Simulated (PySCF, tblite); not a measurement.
# CH₃I: fragmentation of the cation, part 4 of 4

tblite 0.8.0 and PySCF 2.14.0. Atoms count from 0. The steps go on from the part before.

## 33. Optimising the geometry at PBE0-D3(BJ)/def2-SVP

This step treats HI, `I`.

The job: settings as JSON, then the geometry in Å.

```
{"job": {"xc": "PBE0", "basis": "def2-SVP", "d3": "d3bj", "grid": 1, "kind": "geom"}, "charge": 0, "multiplicity": 1}
I      1.935636     0.034451     0.085746
H      1.975014    -0.117300     1.649207
```

Standard output:

```text
step   0  E = -298.30628584  max force = 0.019956
step   1  E = -298.30712422  max force = 0.001460
step   2  E = -298.30712940  max force = 0.000146
optimisation converged
```

Wall time 0.86 s (1 thread of Intel Xeon 6975P-C, shared host).

Along the way:

```
step  energy from step 0 (eV)  largest force component (eV/Å)
   0                   0.0000                          1.0262
   1                  -0.0228                          0.0751
   2                  -0.0230                          0.0075
```

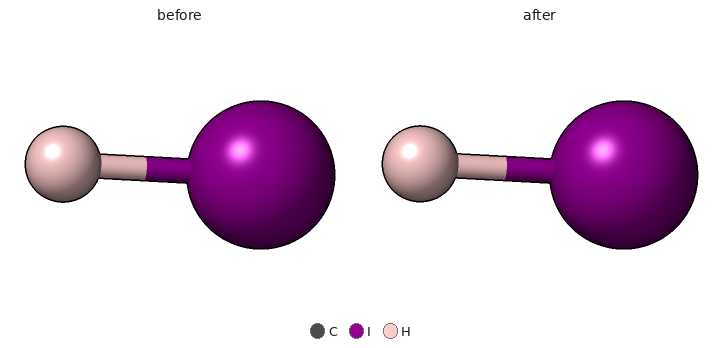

Before and after, at one scale.

The bond:

```
 bond  before (Å)  after (Å)  change (Å)
I0–H1       1.571      1.618      +0.046
```

The final coordinates are the input of the step that follows.

```
                         at the end point         value
  point group (found at 0.08 Å tolerance)         Cinfv
rotational constants (GHz, main isotopes)  193.1, 193.1
                        dipole moment (D)          0.66
```

## 34. Harmonic vibrations (HI, I): PBE0-D3(BJ)/def2-SVP

The job: settings as JSON, then the geometry in Å.

```
{"job": {"xc": "PBE0", "basis": "def2-SVP", "d3": "d3bj", "grid": 2, "kind": "hessian"}, "charge": 0, "multiplicity": 1}
I      1.935423     0.036723     0.062652
H      1.976436    -0.119559     1.672322
```

Standard output:

```text
coarse grid: 10504 points
cycle   1  E = -296.9600887135  dE = -2.989e+01  |g| = 2.802e+00  |ddm| = 8.006e+00
cycle   2  E = -297.5315124379  dE = -5.714e-01  |g| = 2.010e+00  |ddm| = 6.898e+00
cycle   3  E = -298.2912715261  dE = -7.598e-01  |g| = 2.067e-01  |ddm| = 3.161e+00
cycle   4  E = -298.3023225104  dE = -1.105e-02  |g| = 1.097e-01  |ddm| = 4.281e-01
cycle   5  E = -298.3071198444  dE = -4.797e-03  |g| = 5.467e-03  |ddm| = 1.481e-01
cycle   6  E = -298.3071291179  dE = -9.273e-06  |g| = 9.449e-04  |ddm| = 1.143e-02
final grid: 19416 points
cycle   7  E = -298.3071292979  dE = -1.619e-07  |g| = 7.071e-04  |ddm| = 2.744e-03
cycle   8  E = -298.3071293532  dE = -5.533e-08  |g| = 5.238e-04  |ddm| = 1.948e-03
cycle   9  E = -298.3071294163  dE = -6.313e-08  |g| = 4.025e-05  |ddm| = 8.258e-04
cycle  10  E = -298.3071294169  dE = -6.120e-10  |g| = 3.962e-06  |ddm| = 5.483e-05
cycle  11  E = -298.3071294169  dE = -7.105e-12  |g| = 1.030e-07  |ddm| = 6.020e-06
converged SCF energy = -298.3071294169

mode    cm-1
  1    2338.9
ZPE 13.990  H(298)-E 22.666  G(298)-E -38.912 kJ/mol  S 206.53 J/(mol K)
```

It took 2.1 s on 1 thread of Intel Xeon 6975P-C, shared host.

Zero-point energy 13.99 kJ/mol (xTB gave 14.19).

## 35. Single point (HI, I): wB97X-D3(BJ)/def2-TZVP

Geometry: PBE0-D3(BJ)/def2-SVP.

The job: settings as JSON, then the geometry in Å.

```
{"job": {"kind": "sp", "xc": "wB97X", "basis": "def2-TZVP", "d3": "d3bj", "grid": 2}, "charge": 0, "multiplicity": 1}
I      1.935423     0.036723     0.062652
H      1.976436    -0.119559     1.672322
```

Standard output:

```text
coarse grid: 10504 points
cycle   1  E = -297.0612136981  dE = -4.108e+01  |g| = 2.985e+00  |ddm| = 1.868e+01
cycle   2  E = -297.7925558840  dE = -7.313e-01  |g| = 2.312e+00  |ddm| = 6.564e+00
cycle   3  E = -298.3932329806  dE = -6.007e-01  |g| = 1.215e-01  |ddm| = 2.113e+00
cycle   4  E = -298.3943625182  dE = -1.130e-03  |g| = 8.547e-02  |ddm| = 1.197e-01
cycle   5  E = -298.3951783953  dE = -8.159e-04  |g| = 4.935e-03  |ddm| = 4.462e-02
cycle   6  E = -298.3951928446  dE = -1.445e-05  |g| = 8.254e-04  |ddm| = 1.416e-02
cycle   7  E = -298.3951933347  dE = -4.902e-07  |g| = 2.759e-04  |ddm| = 2.052e-03
final grid: 19416 points
cycle   8  E = -298.3951957410  dE = -2.666e-08  |g| = 2.081e-04  |ddm| = 5.737e-04
cycle   9  E = -298.3951957458  dE = -4.747e-09  |g| = 1.791e-04  |ddm| = 2.881e-04
cycle  10  E = -298.3951957497  dE = -3.958e-09  |g| = 1.578e-05  |ddm| = 1.069e-04
converged SCF energy = -298.3951957497
```

It took 0.35 s on 1 thread of Intel Xeon 6975P-C, shared host.

## 36. Single point (CH2+ (doublet)): wB97X-D3(BJ)/def2-TZVP

Geometry: PBE0-D3(BJ)/def2-SVP.

The job: settings as JSON, then the geometry in Å.

```
{"job": {"kind": "sp", "xc": "wB97X", "basis": "def2-TZVP", "d3": "d3bj", "grid": 2}, "charge": 1, "multiplicity": 2}
C     -0.299080     0.222193     0.220176
H     -0.745009     0.553232     1.180906
H     -0.567936     0.056936    -0.843659
```

Standard output:

```text
coarse grid: 2328 points
cycle   1  E = -38.7346806582  dE =  1.973e-01  |g| = 2.976e-01  |ddm| = 7.387e-01
cycle   2  E = -38.7981064776  dE = -6.343e-02  |g| = 1.217e-01  |ddm| = 3.386e-01
cycle   3  E = -38.8045381208  dE = -6.432e-03  |g| = 1.569e-02  |ddm| = 9.322e-02
cycle   4  E = -38.8048315224  dE = -2.934e-04  |g| = 3.936e-03  |ddm| = 2.971e-02
cycle   5  E = -38.8048570858  dE = -2.556e-05  |g| = 1.128e-03  |ddm| = 7.264e-03
cycle   6  E = -38.8048591410  dE = -2.055e-06  |g| = 1.794e-04  |ddm| = 1.963e-03
final grid: 21952 points
cycle   7  E = -38.8020572653  dE = -5.476e-06  |g| = 5.484e-04  |ddm| = 3.610e-03
cycle   8  E = -38.8020574972  dE = -2.318e-07  |g| = 1.855e-04  |ddm| = 5.097e-04
cycle   9  E = -38.8020575352  dE = -3.805e-08  |g| = 7.136e-05  |ddm| = 2.123e-04
cycle  10  E = -38.8020575427  dE = -7.459e-09  |g| = 2.046e-05  |ddm| = 1.076e-04
converged SCF energy = -38.8020575427
```

It took 0.25 s on 1 thread of Intel Xeon 6975P-C, shared host.

## 37. Relaxing the molecule with GFN2-xTB

This step treats HI+ (doublet), labelled `[IH+]` (the label fixes atoms and charge, not where charge and spin sit).

The job: settings as JSON, then the geometry in Å.

```
{"job": {"kind": "relax", "xc": "GFN2-xTB", "basis": "xTB"}, "charge": 1, "multiplicity": 2}
I      1.934000     0.040700     0.021700
H      1.976600    -0.123500     1.713200
```

Standard output:

```text
step      E/eV     max force
  0    -101.34376    0.894
  1    -101.36361    0.652
  2    -101.37971    0.253
  3    -101.38167    0.044
  4    -101.38173    0.002
```

Along the way:

```
step  energy from step 0 (eV)  largest force (eV/Å)
   0                   0.0000                0.8944
   1                  -0.0198                0.6522
   2                  -0.0359                0.2532
   3                  -0.0379                0.0442
   4                  -0.0380                0.0020
```

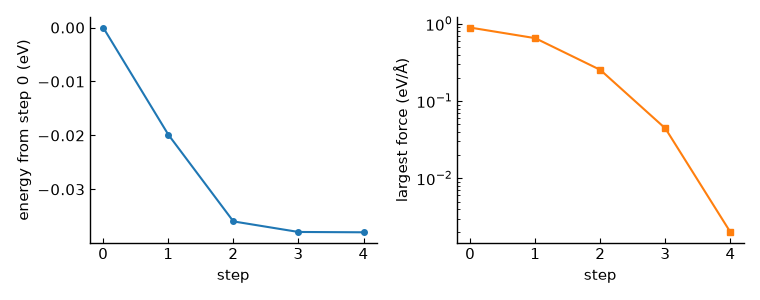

Energy and largest force along the relaxation.

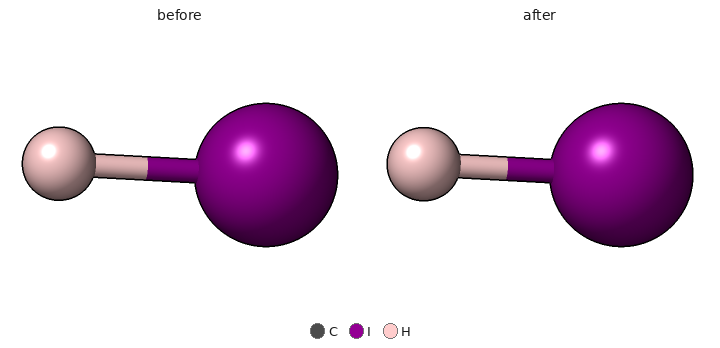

The geometry before (left) and after (right).

The bond:

```
 bond  before (Å)  after (Å)  change (Å)
I0–H1       1.700      1.622      -0.078
```

The final coordinates are the input of the step that follows.

## 38. Vibrational analysis with GFN2-xTB

The job: settings as JSON, then the geometry in Å.

```
{"job": {"kind": "ir", "xc": "GFN2-xTB", "basis": "xTB"}, "charge": 1, "multiplicity": 2}
I      1.934999     0.036905     0.060460
H      1.975651    -0.119754     1.674493
```

Standard output:

```text
mode    cm-1     km/mol
  1    2003.5      5.66
ZPE 11.983  H(298)-E 20.661  G(298)-E -44.368 kJ/mol  S 218.11 J/(mol K)
```

Which atoms move in the most intense modes:

```
cm⁻¹  km/mol    atoms
2004     5.7  H1 99 %
```

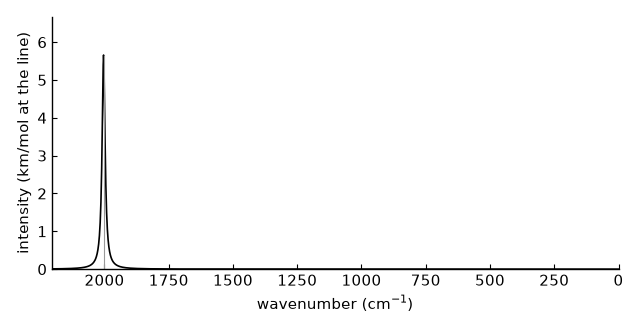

The infrared spectrum from these modes, unscaled. Lines are broadened to a width of 14 cm⁻¹ (Lorentzian).

## 39. Optimising the geometry at PBE0-D3(BJ)/def2-SVP

This step treats HI+ (doublet), labelled `[IH+]` (the label fixes atoms and charge, not where charge and spin sit).

The job: settings as JSON, then the geometry in Å.

```
{"job": {"xc": "PBE0", "basis": "def2-SVP", "d3": "d3bj", "grid": 1, "kind": "geom"}, "charge": 1, "multiplicity": 2}
I      1.934999     0.036905     0.060460
H      1.975651    -0.119754     1.674493
```

Standard output:

```text
step   0  E = -297.91853844  max force = 0.006467
step   1  E = -297.91863442  max force = 0.001866
step   2  E = -297.91864377  max force = 0.000072
optimisation converged
```

It took 1 s on 1 thread of Intel Xeon 6975P-C, shared host.

The steps of the relaxation:

```
step  energy from step 0 (eV)  largest force component (eV/Å)
   0                   0.0000                          0.3325
   1                  -0.0026                          0.0960
   2                  -0.0029                          0.0037
```

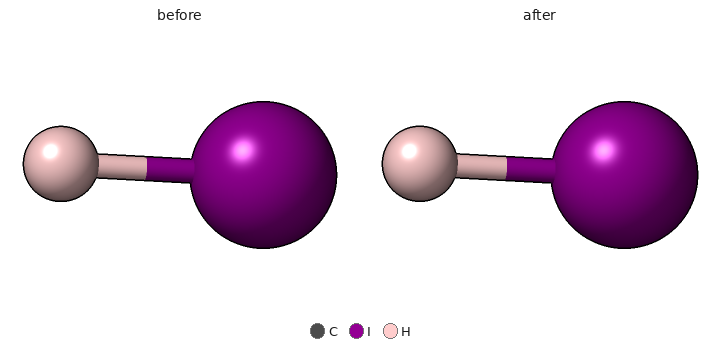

Before and after, at one scale.

The bond:

```
 bond  before (Å)  after (Å)  change (Å)
I0–H1       1.622      1.640      +0.018
```

The final coordinates are the input of the step that follows.

```
                         at the end point         value
  point group (found at 0.08 Å tolerance)         Cinfv
rotational constants (GHz, main isotopes)  188.0, 188.0
                                     ⟨S²⟩         0.753
```

## 40. Harmonic vibrations (HI+ (doublet), [IH+]): PBE0-D3(BJ)/def2-SVP

The job: settings as JSON, then the geometry in Å.

```
{"job": {"xc": "PBE0", "basis": "def2-SVP", "d3": "d3bj", "grid": 2, "kind": "hessian"}, "charge": 1, "multiplicity": 2}
I      1.934219     0.037795     0.051729
H      1.976558    -0.120644     1.683208
```

Standard output:

```text
coarse grid: 10504 points
cycle   1  E = -296.9576266680  dE = -2.989e+01  |g| = 1.808e+00  |ddm| = 5.642e+00
cycle   2  E = -297.4961825417  dE = -5.386e-01  |g| = 1.059e+00  |ddm| = 3.925e+00
cycle   3  E = -297.9025684925  dE = -4.064e-01  |g| = 1.414e-01  |ddm| = 1.577e+00
cycle   4  E = -297.9161571249  dE = -1.359e-02  |g| = 5.437e-02  |ddm| = 2.748e-01
cycle   5  E = -297.9186367803  dE = -2.480e-03  |g| = 3.156e-03  |ddm| = 7.587e-02
cycle   6  E = -297.9186432792  dE = -6.499e-06  |g| = 5.076e-04  |ddm| = 6.405e-03
final grid: 19416 points
cycle   7  E = -297.9186435906  dE = -3.659e-07  |g| = 2.825e-04  |ddm| = 1.352e-03
cycle   8  E = -297.9186436804  dE = -8.975e-08  |g| = 1.652e-04  |ddm| = 7.377e-04
cycle   9  E = -297.9186437036  dE = -2.315e-08  |g| = 6.093e-05  |ddm| = 2.910e-04
cycle  10  E = -297.9186437147  dE = -1.113e-08  |g| = 2.590e-05  |ddm| = 2.748e-04
cycle  11  E = -297.9186437155  dE = -8.017e-10  |g| = 2.108e-06  |ddm| = 6.129e-05
cycle  12  E = -297.9186437155  dE = -5.855e-12  |g| = 4.181e-07  |ddm| = 5.157e-06
converged SCF energy = -297.9186437155

mode    cm-1
  1    2241.5
ZPE 13.407  H(298)-E 22.084  G(298)-E -42.998 kJ/mol  S 218.29 J/(mol K)
```

It took 3 s on 1 thread of Intel Xeon 6975P-C, shared host.

Zero-point energy 13.41 kJ/mol (xTB gave 11.98).

## 41. Single point (HI+ (doublet), [IH+]): wB97X-D3(BJ)/def2-TZVP

Geometry: PBE0-D3(BJ)/def2-SVP.

The job: settings as JSON, then the geometry in Å.

```
{"job": {"kind": "sp", "xc": "wB97X", "basis": "def2-TZVP", "d3": "d3bj", "grid": 2}, "charge": 1, "multiplicity": 2}
I      1.934219     0.037795     0.051729
H      1.976558    -0.120644     1.683208
```

Standard output:

```text
coarse grid: 10504 points
cycle   1  E = -297.0196870488  dE = -4.105e+01  |g| = 1.926e+00  |ddm| = 1.321e+01
cycle   2  E = -297.6609915244  dE = -6.413e-01  |g| = 1.302e+00  |ddm| = 4.070e+00
cycle   3  E = -298.0025982355  dE = -3.416e-01  |g| = 6.706e-02  |ddm| = 1.173e+00
cycle   4  E = -298.0033304226  dE = -7.322e-04  |g| = 4.134e-02  |ddm| = 5.853e-02
cycle   5  E = -298.0036960989  dE = -3.657e-04  |g| = 2.900e-03  |ddm| = 2.233e-02
cycle   6  E = -298.0037057109  dE = -9.612e-06  |g| = 4.746e-04  |ddm| = 6.867e-03
final grid: 19416 points
cycle   7  E = -298.0037085687  dE = -3.711e-07  |g| = 2.545e-04  |ddm| = 8.918e-04
cycle   8  E = -298.0037086582  dE = -8.951e-08  |g| = 1.656e-04  |ddm| = 4.473e-04
cycle   9  E = -298.0037086822  dE = -2.395e-08  |g| = 8.572e-05  |ddm| = 1.830e-04
cycle  10  E = -298.0037087023  dE = -2.015e-08  |g| = 2.460e-05  |ddm| = 2.948e-04
cycle  11  E = -298.0037087039  dE = -1.575e-09  |g| = 1.151e-05  |ddm| = 7.417e-05
converged SCF energy = -298.0037087039
```

Run time: 0.57 s. Hardware: 1 thread of Intel Xeon 6975P-C, shared host.

## 42. Fragmentation of the cation: wB97X-D3(BJ)/def2-TZVP

This step combines the energies above: geometries from PBE0-D3(BJ)/def2-SVP, zero-point and thermal terms from PBE0-D3(BJ)/def2-SVP.

The job: settings as JSON, then the geometry in Å.

```
{"job": {"kind": "ms", "cap": 8, "geom": {"xc": "PBE0", "basis": "def2-SVP", "d3": "d3bj", "grid": 1}, "hess": 1, "level": {"xc": "wB97X", "basis": "def2-TZVP", "d3": "d3bj"}}, "charge": 0, "multiplicity": 1}
C     -0.222269    -0.004106    -0.010908
I      1.917780     0.046783     0.027000
H     -0.528381    -0.809265    -0.687366
H     -0.573569    -0.194530     1.008865
H     -0.576659     0.967161    -0.372369
```

Output (the driver's rows laid out field by field):

```text
fragmentation thresholds of the radical cation, wB97X-D3(BJ)/def2-TZVP // PBE0-D3(BJ)/def2-SVP

row 1
  mz                      15
  route                   bond cut
  ion                     formula CH3, charge 1, multiplicity 1, smiles [CH3+], kept yes, pieces 1, point_group D3h
  lost                    formula I, charge 0, multiplicity 2, smiles [I], kept yes, pieces 1
  threshold_ev            12.5409
  electronic_ev           12.6866
  enthalpy                1215.41

row 2
  mz                      141
  route                   bond cut
  ion                     formula CH2I, charge 1, multiplicity 1, smiles C=[I+], kept yes, pieces 1, point_group C2v
  lost                    formula H, charge 0, multiplicity 2, smiles [H], kept yes, pieces 1
  threshold_ev            12.7612
  electronic_ev           13.1075
  enthalpy                1237.1

row 3
  mz                      140
  route                   H2 lost
  ion                     formula CHI, charge 1, multiplicity 2, smiles [CH]=[I+], kept yes, pieces 1, point_group Cs
  lost                    formula H2, charge 0, multiplicity 1, smiles [H][H], kept yes, pieces 1, point_group Dinfh
  threshold_ev            13.0768
  electronic_ev           13.506
  enthalpy                1269.97

row 4
  mz                      14
  route                   bond cut, hydrogen moved
  ion                     formula CH2, charge 1, multiplicity 2, smiles [CH2+], kept yes, pieces 1, point_group C2v
  lost                    formula HI, charge 0, multiplicity 1, smiles I, kept yes, pieces 1, point_group Cinfv
  threshold_ev            14.544
  electronic_ev           14.9472
  enthalpy                1411.23

row 5
  mz                      128
  route                   bond cut, hydrogen moved
  ion                     formula HI, charge 1, multiplicity 2, smiles [IH+], kept yes, pieces 1, point_group Cinfv
  lost                    formula CH2, charge 0, multiplicity 3, smiles [CH2], kept yes, pieces 1, point_group C2v, triplet_less_singlet_ev -0.3904
  threshold_ev            14.8799
  electronic_ev           15.2641
  enthalpy                1443.59
```

Run time: 1.8 min. Hardware: 1 thread of Intel Xeon 6975P-C, shared host.

Some single points behind these values are not shown above.

In short:

```
            quantity    value
 vertical ionisation  9.81 eV
adiabatic ionisation  9.71 eV
```

Thresholds above the neutral molecule, for the routes that were computed (an m/z can be reached lower by another route):

```
m/z        ion                   lost                     route     eV
 15     [CH3+]                    [I]                  bond cut  12.54
141     C=[I+]                    [H]                  bond cut  12.76
140  [CH]=[I+]                 [H][H]                   H2 lost  13.08
 14     [CH2+]                      I  bond cut, hydrogen moved  14.54
128      [IH+]  [CH2], multiplicity 3  bond cut, hydrogen moved  14.88
```

## 43. Results

This closing draws on all 4 parts.

```
                                              quantity                   value
             strongest single infrared mode (GFN2-xTB)    1308 cm⁻¹, 40 km/mol
                          zero-point energy (GFN2-xTB)           22.7 kcal/mol
                                           point group                     C3v
                  rotational constants (main isotopes)  153.95, 7.49, 7.49 GHz
 vertical ionisation (step 42, wB97X-D3(BJ)/def2-TZVP)                 9.81 eV
adiabatic ionisation (step 42, wB97X-D3(BJ)/def2-TZVP)                 9.71 eV
                                       lowest fragment      m/z 15 at 12.54 eV
```

All 9 modes are real, so the xTB geometry is a minimum. The strongest single mode, at 1308 cm⁻¹, moves mainly H3, H4 and H2. GFN2-xTB is a fitted tight-binding method: band positions and strengths are rough. Its intensities can rank the bands wrongly. The optimisation took 2 steps and gained 0.009 eV; among the close pairs (by a distance rule), C0–H2 changed most, from 1.082 to 1.095 Å (PBE0/def2-SVP). Steps that list no spin-orbit terms leave them out, which matters at and beside the heavy atoms. At wB97X-D3(BJ)/def2-TZVP the lowest of the channels listed gives m/z 15; these are thermochemical thresholds for the fragments as drawn, without barriers or kinetic shifts, and lower isomers or channels can be missing.

Measured vertical value: 9.54 eV (a printed reference work, data compilation); the calculated vertical value at wB97X-D3(BJ)/def2-TZVP, 9.81 eV, differs by +0.27 eV.
